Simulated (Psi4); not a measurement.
# OF2 (oxygen difluoride) at TPSS/4ZaPa-NR (density fitting, sweep point 3)

Aim: the vertical electron affinity of OF2 (oxygen difluoride) at TPSS/4ZaPa-NR (density fitting, sweep point 3), from 2 runs. 

The calculation is run with Psi4 1.11.

**What is known from experiment.**

Oxygen difluoride, F₂O: measured properties of the free molecule

Oxygen difluoride is a bent molecule of C₂ᵥ symmetry, in which two equal single bonds join the fluorine atoms to a central oxygen that keeps two lone pairs. All values here are for the gas and come from reference works.

Microwave spectroscopy gives an equilibrium O–F distance of 1.4053 Å and an equilibrium F–O–F angle of 103.07° [6]. Another compilation lists 1.42 Å [5], an older value that is too long by about 0.015 Å. The angle hardly changes between compilations: 103.1° for the effective r₀ structure [4] and 103.2° [5].

Because the two fluorine atoms lie close to the axis of least inertia, the molecule is a near-prolate asymmetric top. Its rotational constants in the ground vibrational level are A₀ = 1.961 cm⁻¹, B₀ = 0.363 cm⁻¹ and C₀ = 0.306 cm⁻¹ [4].

Although the bonds are polar, the total dipole moment is small, listed as 0.297 D [7] and 0.30 D [8]. A further entry of 0.2 D [5] is old and coarse, and is too low.

The bonds are weak, and the molecule lies slightly above its elements in enthalpy. The formation enthalpy of the ideal gas at 0 K is 6.40 ± 0.38 kcal/mol [3]. The standard enthalpy of formation is given as 24.7 kJ/mol [1], or about 5.9 kcal/mol; an older compiled value at 298.15 K is 5.5 kcal/mol [2], which is somewhat low. The step from 6.40 to 5.9 kcal/mol is about what the heat contents of the molecule and its elements require between 0 K and room temperature. Zero-point energy matters here: it raises the 0 K formation enthalpy by roughly 0.7 kcal/mol over the static reaction energy, which is more than the quoted uncertainty.

Sources

[1] a printed reference work, on thermochemical data of elements and inorganic compounds
[2] a printed reference work, on heats and free energies of formation, inorganic compounds
[3] a printed reference work, on enthalpies of formation of small gas molecules
[4] a printed reference work, on rotational constants and geometry of small molecules
[5] a printed reference work, on dipole moments and bond data of small molecules
[6] a printed reference work, on gas-phase molecular structures of inorganic molecules
[7] a printed reference work, on dielectric and surface properties of inorganic substances
[8] a printed reference work, on bond lengths and dipole moments of small molecules

The runs below aren't set against these values.

**1. The system as given**

The species is OF2 (3 atoms), meant as a singlet with charge 0. SMILES: `FOF`. The coordinates come from a PBE0-D4/def2-TZVP relaxation.

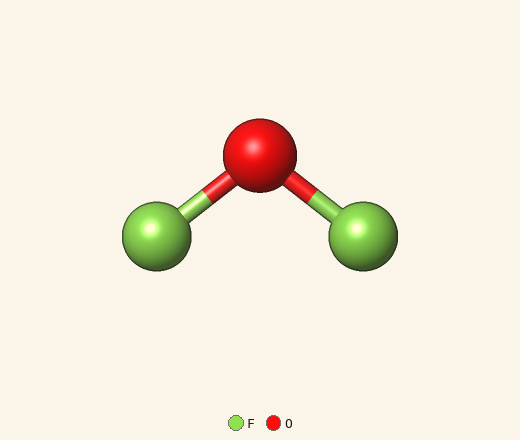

The structure, seen from a chosen angle (fluorine green, oxygen red).

**2. The energy at TPSS/4ZaPa-NR (density fitting, sweep point 3)**

The input, calc.dat:

```
memory 1600 mb

molecule {
  0 1
  F      1.80145702    -0.64243129     0.92269657
  O      0.00098266     1.06563546     0.11723861
  F     -1.80243967    -0.42322306    -1.03993518
  units bohr
  symmetry c1
}

set basis 4ZaPa-NR
set puream true
set scf_type df
set dft_radial_points 99
set dft_spherical_points 590

result, w = energy('tpss', return_wfn=True)
```

The run is started by

```bash
$ psi4 -i calc.dat -o calc.out -n 1
```

calc.out:

```text
Psi4 1.11 release

   => Loading Basis Set <=

    Name: 4ZAPA-NR
    Role: ORBITAL
    Keyword: BASIS

         ---------------------------------------------------------
                                   SCF
                              RKS Reference
                        1 Threads,   1525 MiB Core
         ---------------------------------------------------------

  ==> Geometry <==

    Molecular point group: c1
    Full point group: Cs

    Geometry (in Bohr), charge = 0, multiplicity = 1:

       Center              X                  Y                   Z               Mass
    ------------   -----------------  -----------------  -----------------  -----------------
         F            2.026268380982    -0.585820286374     0.000000000000    18.998403162730
         O            0.060654645667     1.130083298430     0.000000000000    15.994914619570
         F           -2.077334034786    -0.365606300196    -0.000000000000    18.998403162730

  Running in c1 symmetry.

  Rotational constants: A =      2.06805  B =      0.37526  C =      0.31762 [cm^-1]
  Rotational constants: A =  61998.71944  B =  11249.89325  C =   9522.07761 [MHz]
  Nuclear repulsion =   74.899326465637344

  Charge       = 0
  Multiplicity = 1
  Electrons    = 26
  Nalpha       = 13
  Nbeta        = 13

  ==> Algorithm <==

  SCF Algorithm Type is DF.
  DIIS enabled.
  MOM disabled.
  Fractional occupation disabled.
  Guess Type is SAD.
  Energy threshold   = 1.00e-06
  Density threshold  = 1.00e-06
  Integral threshold = 1.00e-12

  ==> Primary Basis <==

  Basis Set: 4ZAPA-NR
    Blend: 4ZAPA-NR
    Number of shells: 57
    Number of basis functions: 213
    Number of Cartesian functions: 270
    Spherical Harmonics?: true
    Max angular momentum: 4

  ==> DFT Potential <==

   => LibXC <=

    Version 7.1.2

   => Composite Functional: TPSS <=

    TPSS Meta-GGA XC Functional

    Deriv               =              1
    GGA                 =           TRUE
    Meta                =           TRUE

    Exchange Hybrid     =          FALSE
    MP2 Hybrid          =          FALSE

   => Exchange Functionals <=

    1.0000   XC_MGGA_X_TPSS

   => Correlation Functionals <=

    1.0000   XC_MGGA_C_TPSS

   => LibXC Density Thresholds  <==

    XC_MGGA_C_TPSS:  1.00E-15
    XC_MGGA_X_TPSS:  1.00E-15

   => Molecular Quadrature <=

    Radial Scheme          =       TREUTLER
    Pruning Scheme         =           NONE
    Nuclear Scheme         =       TREUTLER

    Blocking Scheme        =         OCTREE
    BS radius alpha        =              1
    Pruning alpha          =              1
    Radial Points          =             99
    Spherical Points       =            590
    Total Points           =         172627
    Total Blocks           =           1313
    Max Points             =            256
    Max Functions          =            213
    Weights Tolerance      =       1.00E-15

   => Loading Basis Set <=

    Name: (4ZAPA-NR AUX)
    Role: JKFIT
    Keyword: DF_BASIS_SCF

  ==> Integral Setup <==

  DFHelper Memory: AOs need 0.213 GiB; user supplied 0.213 GiB.
  SCF_SUBTYPE=INCORE selected. In-core MEM_DF algorithm will be used.
  Using in-core AOs.

  ==> MemDFJK: Density-Fitted J/K Matrices <==

    J tasked:                   Yes
    K tasked:                    No
    wK tasked:                   No
    Memory [MiB]:               218
    Algorithm:                 Core
    Schwarz Cutoff:           1E-12
    Mask sparsity (%):       0.4100
    Fitting Condition:        1E-10

   => Auxiliary Basis Set <=

  Basis Set: (4ZAPA-NR AUX)
    Blend: AUG-CC-PV5Z-JKFIT
    Number of shells: 117
    Number of basis functions: 585
    Number of Cartesian functions: 900
    Spherical Harmonics?: true
    Max angular momentum: 6

  Cached 33.4% of DFT collocation blocks in 0.767 [GiB].

  Minimum eigenvalue in the overlap matrix is 2.2014952051E-04.
  Reciprocal condition number of the overlap matrix is 2.8083069953E-05.
    Using symmetric orthogonalization.

  ==> Pre-Iterations <==

  SCF Guess: Superposition of Atomic Densities via on-the-fly atomic UHF (no occupation information).

   -------------------------
    Irrep   Nso     Nmo
   -------------------------
     A        213     213
   -------------------------
    Total     213     213
   -------------------------

  ==> Iterations <==

                           Total Energy        Delta E     RMS |[F,P]|

   @DF-RKS iter SAD:  -274.54633118576419   -2.74546e+02   0.00000e+00
   @DF-RKS iter   1:  -274.81114700301998   -2.64816e-01   1.55821e-03 DIIS/ADIIS
   @DF-RKS iter   2:  -274.79128516296691    1.98618e-02   1.92629e-03 DIIS/ADIIS
   @DF-RKS iter   3:  -274.81688143119311   -2.55963e-02   1.14825e-03 DIIS/ADIIS
   @DF-RKS iter   4:  -274.83624252825194   -1.93611e-02   1.33343e-04 DIIS/ADIIS
   @DF-RKS iter   5:  -274.83650510501712   -2.62577e-04   3.17632e-05 DIIS
   @DF-RKS iter   6:  -274.83651824136285   -1.31363e-05   1.84498e-06 DIIS
   @DF-RKS iter   7:  -274.83651828289328   -4.15304e-08   4.53317e-07 DIIS
  Energy and wave function converged.

  ==> Post-Iterations <==

   Electrons on quadrature grid:
      Ntotal   =   25.9999996095 ; deviation = -3.905e-07

    Orbital Energies [Eh]
    ---------------------

    Doubly Occupied:

       1A    -24.489569     2A    -24.489559     3A    -19.096742
       4A     -1.278996     5A     -1.165394     6A     -0.880879
       7A     -0.584569     8A     -0.531815     9A     -0.498865
      10A     -0.407091    11A     -0.402823    12A     -0.393148
      13A     -0.282820

    Virtual:

      14A     -0.127345    15A     -0.094900    16A      0.025971
      17A      0.061800    18A      0.073842    19A      0.081816
      20A      0.138006    21A      0.145904    22A      0.154330
      23A      0.159378    24A      0.161309    25A      0.221045
      26A      0.261833    27A      0.281173    28A      0.432095
      29A      0.437250    30A      0.456389    31A      0.469576
      32A      0.484614    33A      0.537844    34A      0.538851
      35A      0.564214    36A      0.571217    37A      0.595352
      38A      0.637553    39A      0.642033    40A      0.644979
      41A      0.659684    42A      0.679488    43A      0.711824
      44A      0.721945    45A      0.796997    46A      0.889426
      47A      0.929195    48A      0.948390    49A      0.964600
      50A      1.003266    51A      1.030388    52A      1.167717
      53A      1.192512    54A      1.220728    55A      1.237087
      56A      1.285927    57A      1.305612    58A      1.316198
      59A      1.331082    60A      1.341695    61A      1.351903
      62A      1.416288    63A      1.456543    64A      1.477211
      65A      1.496310    66A      1.541308    67A      1.611451
      68A      1.691105    69A      1.698867    70A      1.705907
      71A      1.719476    72A      1.773184    73A      1.786695
      74A      1.798970    75A      1.803027    76A      1.858516
      77A      1.869567    78A      1.891419    79A      1.896524
      80A      1.976483    81A      2.001303    82A      2.040253
      83A      2.069115    84A      2.127556    85A      2.141617
      86A      2.196207    87A      2.218732    88A      2.490051
      89A      2.530939    90A      2.613911    91A      3.008982
      92A      3.123034    93A      3.249438    94A      3.264534
      95A      3.284789    96A      3.455100    97A      3.525170
      98A      3.542850    99A      3.626137   100A      3.731064
     101A      3.732237   102A      3.801324   103A      3.821101
     104A      3.931586   105A      3.998559   106A      4.329438
     107A      4.345461   108A      4.482828   109A      4.664945
     110A      4.701663   111A      4.755200   112A      4.756163
     113A      4.775933   114A      4.776386   115A      4.809908
     116A      4.852157   117A      4.858262   118A      4.923981
     119A      5.049443   120A      5.057719   121A      5.231653
     122A      5.250867   123A      5.297290   124A      5.307758
     125A      5.365242   126A      5.508843   127A      5.524784
     128A      5.533118   129A      5.546564   130A      5.636346
     131A      5.816545   132A      5.829910   133A      6.003045
     134A      6.035180   135A      6.169238   136A      6.358077
     137A      6.644901   138A      7.008970   139A      9.056153
     140A      9.074681   141A      9.097217   142A      9.281395
     143A      9.309657   144A      9.334902   145A      9.390689
     146A      9.589087   147A      9.598802   148A      9.820048
     149A     10.523879   150A     10.822905   151A     11.011504
     152A     11.101594   153A     11.231198   154A     11.258591
     155A     11.295850   156A     11.700715   157A     11.715580
     158A     11.774584   159A     11.779887   160A     11.782180
     161A     11.802314   162A     11.803312   163A     11.803360
     164A     11.803650   165A     11.837672   166A     11.919065
     167A     11.950337   168A     12.003911   169A     12.072178
     170A     12.133214   171A     12.139644   172A     12.141477
     173A     12.174018   174A     12.247861   175A     12.455808
     176A     12.669286   177A     12.709626   178A     12.750039
     179A     13.000195   180A     13.003835   181A     13.053136
     182A     13.165522   183A     13.192437   184A     13.309882
     185A     13.988481   186A     14.414343   187A     14.910533
     188A     14.913192   189A     14.925467   190A     14.929673
     191A     14.981800   192A     15.001408   193A     15.048160
     194A     15.062002   195A     15.447570   196A     15.458873
     197A     15.509557   198A     15.554615   199A     16.098988
     200A     16.404150   201A     16.423086   202A     16.427209
     203A     16.431247   204A     16.544210   205A     16.567591
     206A     16.581146   207A     16.619493   208A     16.812315
     209A     17.090317   210A     17.149450   211A     24.431882
     212A     30.081632   213A     30.576894

    Final Occupation by Irrep:
              A
    DOCC [    13 ]
    NA   [    13 ]
    NB   [    13 ]

  @DF-RKS Final Energy:  -274.83651828289328

   => Energetics <=

    Nuclear Repulsion Energy =             74.8993264656373441
    One-Electron Energy =                -530.4081474092179178
    Two-Electron Energy =                 210.0229787066164135
    DFT Exchange-Correlation Energy =     -29.3506760459291058
    Empirical Dispersion Energy =           0.0000000000000000
    VV10 Nonlocal Energy =                  0.0000000000000000
    Total Energy =                       -274.8365182828932802

Computation Completed

Properties will be evaluated at   0.000000,   0.000000,   0.000000 [a0]

Properties computed using the SCF density matrix

 Multipole Moments:

 ------------------------------------------------------------------------------------
     Multipole            Electronic (a.u.)      Nuclear  (a.u.)        Total (a.u.)
 ------------------------------------------------------------------------------------

 L = 1.  Multiply by 2.5417464519 to convert [e a0] to [Debye]
 Dipole X            :         -0.0201946            0.0256463            0.0054517
 Dipole Y            :         -0.3761040            0.4778271            0.1017231
 Dipole Z            :         -0.0000000            0.0000000           -0.0000000
 Magnitude           :                                                    0.1018691

 ------------------------------------------------------------------------------------

	total time  =         51 seconds =       0.85 minutes

    Psi4 run time: 0:00:50.52
```

It took 53 s on 1 thread of Intel Xeon at 2.70GHz, shared host; peak memory 1.2 GiB.

[end of part 1 of 2]
